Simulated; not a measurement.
# Mo: relaxing cell and atoms and phonons, part 2 of 3

The task, for Mo: 3 runs in a chain (relaxing cell and atoms and phonons).

DFT PBE, scalar-relativistic, plane waves, PAW, and further levels as typed in the inputs. The steps go on from the part before.

## (3) Phonons: mesh 8×8×8

File input.yaml:

```yaml
crystal:
  lattice:
    - [-1.5735, 1.5735, 1.5735]
    - [1.5735, -1.5735, 1.5735]
    - [1.5735, 1.5735, -1.5735]
  atoms:
    - { symbol: Mo, position: [0.0, 0.0, 0.0] }
scf:
  occupations: { method: methfessel_paxton, width: 0.2 }
output:
  eigenvalues: true
kpoints:
  mp_grid: { grid: [8, 8, 8] }
phonons:
  method: dfpt
  qmesh: [4, 4, 4]
  electrical_resistivity: { mesh: [16, 16, 16], temperatures: [77, 100, 200, 295, 300] }
```

On the command line:

```
> dft run input.yaml --threads 8 --pin off --max-ram 24576MiB --backend cpu --events-out ev --progress --plain --runs-dir out
```

Log:

```text
Warning: RAYON_NUM_THREADS=8 ignored (pool sized by the plan → 8); use --threads N
Engine: dft, x86_64-unknown-linux-gnu
Pseudopotentials: kind: paw
Pseudopotential: Mo, paw, valence charge 14, recommended cutoff 420 eV (normal), Mo.paw
Functional definition: PBE
  parameter kappa = 0.804
  parameter beta = 0.06672455060314922
  exchange = pbe_x(kappa = kappa, mu = beta*pi^2/3)
  correlation = pbe_c(beta = beta)
Crystal: 1 atoms, lattice volume = 15.583 Å³
Basis set: ecut = 420 eV, 321 PW (Γ), exchange–correlation on 40×40×40 points (8 copies of the dense FFT grid, shifted against one another)
Bands: 11, of which v1, the nominal top of the filled ones, is band 7 counted from 1 (6 counted from 0)
Symmetry: 48 space group operations
k-points: 29 of 512
Non-local potential: Mo, projectors of the file, l = 0: 3, l = 1: 2, l = 2: 2, l = 3: 1
PAW form: soft (Blöchl's): semilocal exchange-correlation on the pseudo side does not see the compensation charge
PAW one-centre angular grid: Mo, 590 points (default); XC on 64 Gauss nodes
Initial density: superposition of atomic densities (neutral atoms: chi_scale 0, normalization atom), corrected by the library's trained network
Initial wavefunctions: pseudopotential atomic-orbital guess
Functional: x = pbe(κ = 0.804, μ = 0.2195149727645171), c = pbe(β = 0.06672455060314922)
SCF iter   1: F=—  HF=-4955.996703 eV  |F-HF|=—  |Δ(HF+E_count)|=         —  Δρ=3.07e-3  dr2=9.36e-4  ethr=1.77e-3  ⟨swp⟩=4.9  Hψ=1731  notcnv=0
preconditioner: auto → none  [metal: Δε(μ)=0.133 eV  Ē_g=8.364 eV  σ=0.200 eV  W_gap=0.49  n_scr=0 (ndim 8)  ℏωp=23.0 eV  f_vac=0.000  D(μ)=0.94/eV (n_scr^D=12)]
SCF iter   2: F=—  HF=-4955.996577 eV  |F-HF|=—  |Δ(HF+E_count)|=   1.25e-4  S|Δr|=    0.00e0  Δρ=1.46e-3  dr2=1.31e-4  ethr=6.68e-6  ⟨swp⟩=2.4  Hψ=692  notcnv=0
SCF iter   3: F=—  HF=-4955.996576 eV  |F-HF|=—  |Δ(HF+E_count)|=   1.33e-6  S|Δr|=    0.00e0  Δρ=3.77e-4  dr2=1.32e-5  ethr=9.39e-7  ⟨swp⟩=2.0  Hψ=515  notcnv=0
SCF iter   4: F=—  HF=-4955.996576 eV  |F-HF|=—  |Δ(HF+E_count)|=   3.93e-7  S|Δr|=    0.00e0  Δρ=5.24e-5  dr2=1.41e-7  ethr=9.44e-8  ⟨swp⟩=2.0  Hψ=374  notcnv=0
SCF iter   5: F=—  HF=-4955.996578 eV  |F-HF|=—  |Δ(HF+E_count)|=   1.85e-6  S|Δr|=    0.00e0  Δρ=2.31e-5  dr2=3.38e-8  ethr=1.01e-9  ⟨swp⟩=2.0  Hψ=518  notcnv=0
SCF iter   6: F=—  HF=-4955.996578 eV  |F-HF|=—  |Δ(HF+E_count)|=   1.32e-8  S|Δr|=    0.00e0  Δρ=7.64e-6  dr2=3.15e-9  ethr=2.41e-10  ⟨swp⟩=2.7  Hψ=534  notcnv=0
SCF iter   7: F=—  HF=-4955.996578 eV  |F-HF|=—  |Δ(HF+E_count)|=   1.27e-9  S|Δr|=    0.00e0  Δρ=8.12e-7  dr2=3.47e-11  ethr=2.25e-11  ⟨swp⟩=2.0  Hψ=511  notcnv=0
SCF iter   8: F=-4955.996578 eV  HF=-4955.996578 eV  |F-HF|=1.82e-12  |Δ(HF+E_count)|=  1.27e-11  S|Δr|=    0.00e0  Δρ=3.78e-8  dr2=7.51e-14  ethr=1.00e-12  ⟨swp⟩=5.3  Hψ=1187  notcnv=0
SCF 1 converged in 8 iterations: F = -4955.996578 eV  dr2 = 7.51e-14
NSCF: frozen V_eff on 29 k-points
NSCF: frozen V_eff on 59 k-points
DFPT response loops at q = (0, 0, 0) (fractional): preconditioner auto → Kerker (q_TF=auto, 2.680 Å⁻¹) (partly filled bands, converged f_vac=0.000); β = 1.00, the filter's whole step (`scf.mixing.beta` (0.50) is not read by the response loops under this deck's `scf.mixing.preconditioner`; to damp them name `kerker` or `kerker_dos`, under which they read `scf.mixing.beta`, and type it under 1.00, their step now; both keys bind the ground state too); Broyden in place of MSR1
NSCF: frozen V_eff on 576 k-points
DFPT response loops at q = (0, 0, 0.25) (fractional): mixed as the last ones told, above
NSCF: frozen V_eff on 300 k-points
DFPT response loops at q = (0, 0, -0.5) (fractional): mixed as the last ones told, above
NSCF: frozen V_eff on 1024 k-points
DFPT response loops at q = (0, 0.25, 0.25) (fractional): mixed as the last ones told, above
NSCF: frozen V_eff on 174 k-points
DFPT response loops at q = (0.25, 0.25, 0.25) (fractional): mixed as the last ones told, above
NSCF: frozen V_eff on 328 k-points
DFPT response loops at q = (0.25, 0.25, -0.25) (fractional): mixed as the last ones told, above
NSCF: frozen V_eff on 576 k-points
DFPT response loops at q = (0.25, -0.5, -0.5) (fractional): mixed as the last ones told, above
NSCF: frozen V_eff on 118 k-points
DFPT response loops at q = (-0.5, -0.5, -0.5) (fractional): mixed as the last ones told, above
SCF iter   1: F=—  HF=-4955.996703 eV  |F-HF|=—  |Δ(HF+E_count)|=         —  Δρ=3.07e-3  dr2=9.36e-4  ethr=1.77e-3  ⟨swp⟩=4.9  Hψ=1731  notcnv=0
SCF iter   2: F=—  HF=-4955.996577 eV  |F-HF|=—  |Δ(HF+E_count)|=   1.25e-4  S|Δr|=    0.00e0  Δρ=1.46e-3  dr2=1.31e-4  ethr=6.68e-6  ⟨swp⟩=2.4  Hψ=692  notcnv=0
SCF iter   3: F=—  HF=-4955.996576 eV  |F-HF|=—  |Δ(HF+E_count)|=   1.33e-6  S|Δr|=    0.00e0  Δρ=3.77e-4  dr2=1.32e-5  ethr=9.39e-7  ⟨swp⟩=2.0  Hψ=515  notcnv=0
SCF iter   4: F=—  HF=-4955.996576 eV  |F-HF|=—  |Δ(HF+E_count)|=   3.93e-7  S|Δr|=    0.00e0  Δρ=5.24e-5  dr2=1.41e-7  ethr=9.44e-8  ⟨swp⟩=2.0  Hψ=374  notcnv=0
SCF iter   5: F=—  HF=-4955.996578 eV  |F-HF|=—  |Δ(HF+E_count)|=   1.85e-6  S|Δr|=    0.00e0  Δρ=2.31e-5  dr2=3.38e-8  ethr=1.01e-9  ⟨swp⟩=2.0  Hψ=518  notcnv=0
SCF iter   6: F=—  HF=-4955.996578 eV  |F-HF|=—  |Δ(HF+E_count)|=   1.32e-8  S|Δr|=    0.00e0  Δρ=7.64e-6  dr2=3.15e-9  ethr=2.41e-10  ⟨swp⟩=2.7  Hψ=534  notcnv=0
SCF iter   7: F=—  HF=-4955.996578 eV  |F-HF|=—  |Δ(HF+E_count)|=   1.27e-9  S|Δr|=    0.00e0  Δρ=8.12e-7  dr2=3.47e-11  ethr=2.25e-11  ⟨swp⟩=2.0  Hψ=511  notcnv=0
SCF iter   8: F=-4955.996578 eV  HF=-4955.996578 eV  |F-HF|=0.00e0  |Δ(HF+E_count)|=  1.27e-11  S|Δr|=    0.00e0  Δρ=3.79e-8  dr2=7.38e-14  ethr=1.00e-12  ⟨swp⟩=3.0  Hψ=724  notcnv=0
SCF 2 converged in 8 iterations: F = -4955.996578 eV  dr2 = 7.38e-14
NSCF: frozen V_eff on 29 k-points
NSCF: frozen V_eff on 145 k-points
NSCF: frozen V_eff on 145 k-points
NSCF: frozen V_eff on 145 k-points
SCF converged after 8 iterations
Stability not checked: this state was not tested for a lower state beside it, because cold or Methfessel-Paxton smearing, or corrected tetrahedra, fill the levels in a way that the test cannot read (fill_not_monotonic; see scf.lower_state_search)
Free energy (F): -4955.996578 eV
Harris-Foulkes:  -4955.996578 eV  (|F-HF|=1.82e-12)
Internal energy: -4955.995070 eV  (E = F + TS)
E sigma→0 (E₀):  -4955.996201 eV
Entropy (-TS):   -0.001507 eV (-1.507 meV/atom)
Fermi energy:    21.071251 eV
--- Per-component energies (eV) ---
  E_band       = -53.902683
  E_kinetic    = 441.216800
  E_local      = -781.411716  (includes V_loc(G=0)·N_el)
  E_nonlocal   = 142.545693
  E_hartree    = 258.454666
  E_xc         = -183.692043
  E_vxc        = -229.283006  (∫ρ·V_xc dr)
  E_paw        = -3201.217883  (= ΣΔE_a)
  E_vpaw       = -143.879821  (= ΣTr[D̂ρ^β])
  E_aug_tail   = 0.000041  (compensation charges beyond the density's cutoff)
  E_ewald      = -1631.890628
  E_smearing   = -0.001507  (= −TS)
  E_closure    = 0.000000  (closes the sum)
  Σ components = -4955.996578   (vs F -4955.996578, Δ=0.00e0)
--- Band table (eV; the first three rows and the last of 29) ---
  k-point 0: bands = ["-40.1106", "-13.3626", "-13.3626", "-13.3626", "13.9434", "19.8064", "19.8064", "19.8064", "22.8411", "22.8411", "35.8785"]
  k-point 1: bands = ["-40.0721", "-13.5825", "-13.4306", "-13.3642", "14.6044", "19.4418", "19.7167", "20.4497", "22.4057", "22.8598", "36.2929"]
  k-point 2: bands = ["-39.9782", "-14.0937", "-13.5917", "-13.3683", "15.9127", "18.6710", "19.6125", "22.2338", "22.3109", "23.0033", "35.8947"]
  k-point 28: bands = ["-39.6549", "-14.3356", "-14.3356", "-14.3356", "15.7206", "15.7206", "25.1681", "25.1681", "25.1681", "30.2544", "30.2544"]
--- Phonons (Γ-DFPT): 1 representative perturbation + reference (Σ response iterations 4) ---
  ASR residual: 1.840e-5 → 0.000e0 eV/Å²; symmetrization residual: 6.821e-13 eV/Å²
  ASR residual per site (eV/Å²): 1.84e-5
  Γ frequencies (cm⁻¹): 0.00 0.00 0.00
--- Phonons (arbitrary-q DFPT): 8 irreducible q on the 4×4×4 mesh ---
  q = [0.0000, 0.0000, 0.0000] (star 1, of the zone-centre solve; hermiticity 3.01e-9, symmetrization 3.71e-8): 0.00 0.00 0.00
  q = [0.0000, 0.0000, 0.2500] (star 12, 2 solved perturbations in 452 linear systems a pass and spin channel, the states on 288 of 512 k-point pairs; hermiticity 6.00e-14, symmetrization 4.65e-14): 108.63 130.71 196.30
  q = [0.0000, 0.0000, -0.5000] (star 6, 2 solved perturbations in 245 linear systems a pass and spin channel, the states on 150 of 512 k-point pairs; hermiticity 6.24e-10, symmetrization 3.07e-10): 100.03 190.16 268.77
  q = [0.0000, 0.2500, 0.2500] (star 24, 2 solved perturbations in 800 linear systems a pass and spin channel, the states on 512 of 512 k-point pairs; hermiticity 1.59e-9, symmetrization 4.49e-14): 178.27 191.32 241.32
  q = [0.2500, 0.2500, 0.2500] (star 2, 1 solved perturbation on 87 of 512 k-point pairs; hermiticity 3.74e-14, symmetrization 1.17e-13): 193.84 193.84 193.84
  q = [0.2500, 0.2500, -0.2500] (star 6, 2 solved perturbations in 264 linear systems a pass and spin channel, the states on 164 of 512 k-point pairs; hermiticity 4.11e-14, symmetrization 3.63e-14): 147.27 147.27 231.53
  q = [0.2500, -0.5000, -0.5000] (star 12, 2 solved perturbations in 452 linear systems a pass and spin channel, the states on 288 of 512 k-point pairs; hermiticity 2.89e-10, symmetrization 2.30e-10): 160.01 210.87 211.39
  q = [-0.5000, -0.5000, -0.5000] (star 1, 1 solved perturbation on 59 of 512 k-point pairs; hermiticity 1.50e-10, symmetrization 7.52e-11): 195.46 195.46 195.46
  sum rule: each row above includes the acoustic sum rule's correction from the zone centre's row sums; it moved no ω² by more than (0.23 cm⁻¹)²
  mesh force constants: q→R imaginary residual 0.00e0; ASR residual 1.840e-5 → 0.000e0 eV/Å²; symmetrization residual 4.441e-15 eV/Å²
  density of states and harmonic sums: on the 28×28×28 q-mesh, interpolated from the force constants of a 4×4×4 supercell (no non-analytic term)
  largest difference from the sums on the solved wave vectors: F 1.00e-2 eV, S 1.41e-5 and C_V 4.03e-6 eV/K
  zero-point energy: 0.034190 eV/cell   skipped modes (ω ≤ 0): 3   left out of the sums: 4.56e-5 of the cell's modes: C_V's classical limit lies that fraction below 3 k_B per atom; for a crystal, a wire or a layer, F and S can be off by more, and a phonons.interpolated_qmesh denser along its periods is the remedy for the sampling
--- Electrical resistivity: potentials and phonons of a 4×4×4 supercell ---
  scattering by harmonic phonons alone, with no dipole-dipole term; scattering by other electrons, impurities, surfaces and spin disorder is left out, and so is spin–orbit coupling
  the resistivity is that of a variational response, whose dependence on the energy is improved iteratively
  at the Fermi level of each mesh (of a tensor a third of its trace):
           mesh   spin    states/(eV spin)  plasma energy (eV)         λ      λ_tr    ħω_log (meV)
       16×16×16                     0.3063              8.5615    0.4462    0.4094          22.365
          8×8×8                     0.3171              8.3471    0.4716    0.4464          22.611
          4×4×4                     0.3127              6.4264    0.5078    0.6798          22.225
  resistivity on the deck's mesh, µΩ·cm:
     T (K)       trace/3  mesh converged            xx            yy            zz    lowest order   relaxation time
     77.00     5.3080e-1              no     5.3080e-1     5.3080e-1     5.3080e-1       6.9614e-1         5.7804e-1
    100.00      1.0565e0              no      1.0565e0      1.0565e0      1.0565e0        1.2694e0          1.1466e0
    200.00      3.5599e0              no      3.5599e0      3.5599e0      3.5599e0        3.8731e0          3.8457e0
    295.00      5.7711e0              no      5.7711e0      5.7711e0      5.7711e0        6.2226e0          6.2248e0
    300.00      5.8843e0              no      5.8843e0      5.8843e0      5.8843e0        6.3441e0          6.3466e0
  mean free path at 77 K (of a tensor a third of its trace): 142 nm by what each carries, 112 by the Fermi surface alone
  Hall coefficient in a weak field at 77 K (a third of the trace): 1.773e-10 m³/C (as a tensor it moves by 3.6 % between the two finest meshes); by each state's relaxation time: 1.935e-10 m³/C; by a constant relaxation time: 8.867e-11 m³/C
  mean free path at 100 K (of a tensor a third of its trace): 69.6 nm by what each carries, 56.4 by the Fermi surface alone
  Hall coefficient in a weak field at 100 K (a third of the trace): 1.801e-10 m³/C (as a tensor it moves by 4.6 % between the two finest meshes); by each state's relaxation time: 1.949e-10 m³/C; by a constant relaxation time: 8.884e-11 m³/C
  mean free path at 200 K (of a tensor a third of its trace): 19.7 nm by what each carries, 16.7 by the Fermi surface alone
  Hall coefficient in a weak field at 200 K (a third of the trace): 1.776e-10 m³/C (as a tensor it moves by 5.1 % between the two finest meshes); by each state's relaxation time: 1.872e-10 m³/C; by a constant relaxation time: 8.896e-11 m³/C
  mean free path at 295 K (of a tensor a third of its trace): 12.1 nm by what each carries, 10.3 by the Fermi surface alone
  Hall coefficient in a weak field at 295 K (a third of the trace): 1.772e-10 m³/C (as a tensor it moves by 5.0 % between the two finest meshes); by each state's relaxation time: 1.858e-10 m³/C; by a constant relaxation time: 8.892e-11 m³/C
  mean free path at 300 K (of a tensor a third of its trace): 11.8 nm by what each carries, 10.1 by the Fermi surface alone
  Hall coefficient in a weak field at 300 K (a third of the trace): 1.772e-10 m³/C (as a tensor it moves by 5.0 % between the two finest meshes); by each state's relaxation time: 1.857e-10 m³/C; by a constant relaxation time: 8.891e-11 m³/C
  the resistivity times a path that all electrons share, by the Fermi surface of the deck's mesh alone (a third of the trace): 5.955e-16 Ω·m²
  not converged in the mesh (λ; λ_tr; the resistivity at 77 K by 14.06 %; the resistivity at 100 K by 14.88 %; the resistivity at 200 K by 15.17 %; the resistivity at 295 K by 14.86 %; the resistivity at 300 K by 14.85 %): between neighbouring meshes, the two finest first, λ moves by 5.69 % and 7.68 %, λ_tr by 9.03 % and 52.28 % and the resistivity by up to 15.17 % and 159.98 %; an estimate, no bound, puts it up to 5.3e-7 % above the Boltzmann equation's exact value after up to 5 iterations (at most 30 are made, fewer where the estimate is under 1.0e-6 % of each spin channel's own resistivity)
  vibrations of 64 cells: unjudged by the run; compare a larger repeat
  the changes of the potential over all sites missed a rigid shift's by 0.00 % (the site terms' by 0.02 %)
  at the force constants' own smearing the fine mesh and the k-points of their solves give squared frequencies that differ by 49.1 % of the larger at the most, at (0, 0, -0.5)
```

It took 81 s on 8 threads of Intel Xeon Platinum 8259CL at 2.50GHz (Skylake/Cascade Lake), shared host; peak memory 4.2 GiB.

phthermo.tsv, divided by the number of atoms:

| T (K) | F_vib (meV) | S (k_B) | C_V (k_B) |
| --- | --- | --- | --- |
| 0 | 34.2 | 0.00 | 0.00 |
| 10 | 34.2 | 0.00 | 0.00 |
| 20 | 34.2 | 0.01 | 0.03 |
| 30 | 34.2 | 0.03 | 0.11 |
| 40 | 34.1 | 0.08 | 0.29 |
| 50 | 34.0 | 0.18 | 0.54 |
| 60 | 33.8 | 0.30 | 0.82 |
| 70 | 33.5 | 0.44 | 1.09 |
| 80 | 33.0 | 0.61 | 1.33 |
| 90 | 32.4 | 0.78 | 1.55 |
| 100 | 31.7 | 0.95 | 1.73 |
| 110 | 30.8 | 1.12 | 1.89 |
| 120 | 29.8 | 1.29 | 2.02 |
| 130 | 28.6 | 1.46 | 2.14 |
| 140 | 27.3 | 1.62 | 2.23 |
| 150 | 25.8 | 1.78 | 2.31 |
| 160 | 24.2 | 1.93 | 2.39 |
| 170 | 22.5 | 2.08 | 2.45 |
| 180 | 20.6 | 2.22 | 2.50 |
| 190 | 18.7 | 2.35 | 2.54 |
| 200 | 16.6 | 2.48 | 2.58 |
| 210 | 14.4 | 2.61 | 2.62 |
| 220 | 12.1 | 2.73 | 2.65 |
| 230 | 9.7 | 2.85 | 2.68 |
| 240 | 7.2 | 2.97 | 2.70 |
| 250 | 4.6 | 3.08 | 2.72 |
| 260 | 1.9 | 3.18 | 2.74 |
| 270 | -0.9 | 3.29 | 2.76 |
| 280 | -3.8 | 3.39 | 2.78 |
| 290 | -6.8 | 3.49 | 2.79 |
| 300 | -9.8 | 3.58 | 2.80 |
| 310 | -12.9 | 3.67 | 2.82 |
| 320 | -16.1 | 3.76 | 2.83 |
| 330 | -19.4 | 3.85 | 2.84 |
| 340 | -22.8 | 3.94 | 2.85 |
| 350 | -26.2 | 4.02 | 2.85 |
| 360 | -29.7 | 4.10 | 2.86 |
| 370 | -33.3 | 4.18 | 2.87 |
| 380 | -36.9 | 4.25 | 2.88 |
| 390 | -40.6 | 4.33 | 2.88 |
| 400 | -44.4 | 4.40 | 2.89 |
| 410 | -48.2 | 4.47 | 2.89 |
| 420 | -52.1 | 4.54 | 2.90 |
| 430 | -56.0 | 4.61 | 2.90 |
| 440 | -60.0 | 4.68 | 2.91 |
| 450 | -64.1 | 4.74 | 2.91 |
| 460 | -68.2 | 4.81 | 2.91 |
| 470 | -72.4 | 4.87 | 2.92 |
| 480 | -76.6 | 4.93 | 2.92 |
| 490 | -80.9 | 4.99 | 2.92 |
| 500 | -85.2 | 5.05 | 2.93 |
| 510 | -89.6 | 5.11 | 2.93 |
| 520 | -94.0 | 5.17 | 2.93 |
| 530 | -98.5 | 5.22 | 2.94 |
| 540 | -103.0 | 5.28 | 2.94 |
| 550 | -107.6 | 5.33 | 2.94 |
| 560 | -112.2 | 5.38 | 2.94 |
| 570 | -116.8 | 5.44 | 2.94 |
| 580 | -121.5 | 5.49 | 2.95 |
| 590 | -126.3 | 5.54 | 2.95 |
| 600 | -131.1 | 5.59 | 2.95 |
| 610 | -135.9 | 5.64 | 2.95 |
| 620 | -140.8 | 5.68 | 2.95 |
| 630 | -145.7 | 5.73 | 2.95 |
| 640 | -150.7 | 5.78 | 2.96 |
| 650 | -155.7 | 5.82 | 2.96 |
| 660 | -160.7 | 5.87 | 2.96 |
| 670 | -165.8 | 5.91 | 2.96 |
| 680 | -170.9 | 5.96 | 2.96 |
| 690 | -176.1 | 6.00 | 2.96 |
| 700 | -181.2 | 6.04 | 2.96 |
| 710 | -186.5 | 6.08 | 2.96 |
| 720 | -191.7 | 6.13 | 2.96 |
| 730 | -197.0 | 6.17 | 2.97 |
| 740 | -202.4 | 6.21 | 2.97 |
| 750 | -207.7 | 6.25 | 2.97 |
| 760 | -213.1 | 6.29 | 2.97 |
| 770 | -218.6 | 6.32 | 2.97 |
| 780 | -224.0 | 6.36 | 2.97 |
| 790 | -229.5 | 6.40 | 2.97 |
| 800 | -235.0 | 6.44 | 2.97 |
| 810 | -240.6 | 6.48 | 2.97 |
| 820 | -246.2 | 6.51 | 2.97 |
| 830 | -251.8 | 6.55 | 2.97 |
| 840 | -257.5 | 6.58 | 2.97 |
| 850 | -263.2 | 6.62 | 2.97 |
| 860 | -268.9 | 6.65 | 2.98 |
| 870 | -274.6 | 6.69 | 2.98 |
| 880 | -280.4 | 6.72 | 2.98 |
| 890 | -286.2 | 6.76 | 2.98 |
| 900 | -292.1 | 6.79 | 2.98 |
| 910 | -297.9 | 6.82 | 2.98 |
| 920 | -303.8 | 6.85 | 2.98 |
| 930 | -309.7 | 6.89 | 2.98 |
| 940 | -315.7 | 6.92 | 2.98 |
| 950 | -321.7 | 6.95 | 2.98 |
| 960 | -327.7 | 6.98 | 2.98 |
| 970 | -333.7 | 7.01 | 2.98 |
| 980 | -339.8 | 7.04 | 2.98 |
| 990 | -345.8 | 7.07 | 2.98 |
| 1000 | -351.9 | 7.10 | 2.98 |

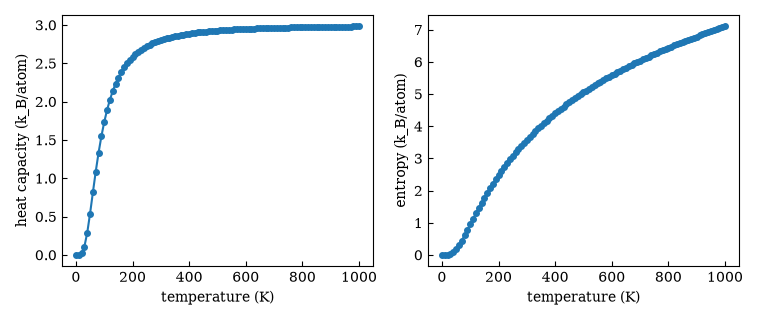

Harmonic heat capacity and entropy; the classical limit of the heat capacity is 3 k_B.

Phonon-limited resistivity from the Boltzmann equation on a 16×16×16 mesh (μΩ·cm):

| T (K) | ρxx | ρyy | ρzz |
| --- | --- | --- | --- |
| 77 | 0.531 | 0.531 | 0.531 |
| 100 | 1.06 | 1.06 | 1.06 |
| 200 | 3.56 | 3.56 | 3.56 |
| 295 | 5.77 | 5.77 | 5.77 |
| 300 | 5.88 | 5.88 | 5.88 |

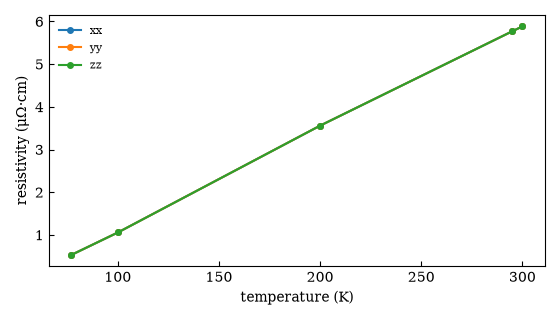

Resistivity against temperature.

(Part 2 of 3 ends here.)
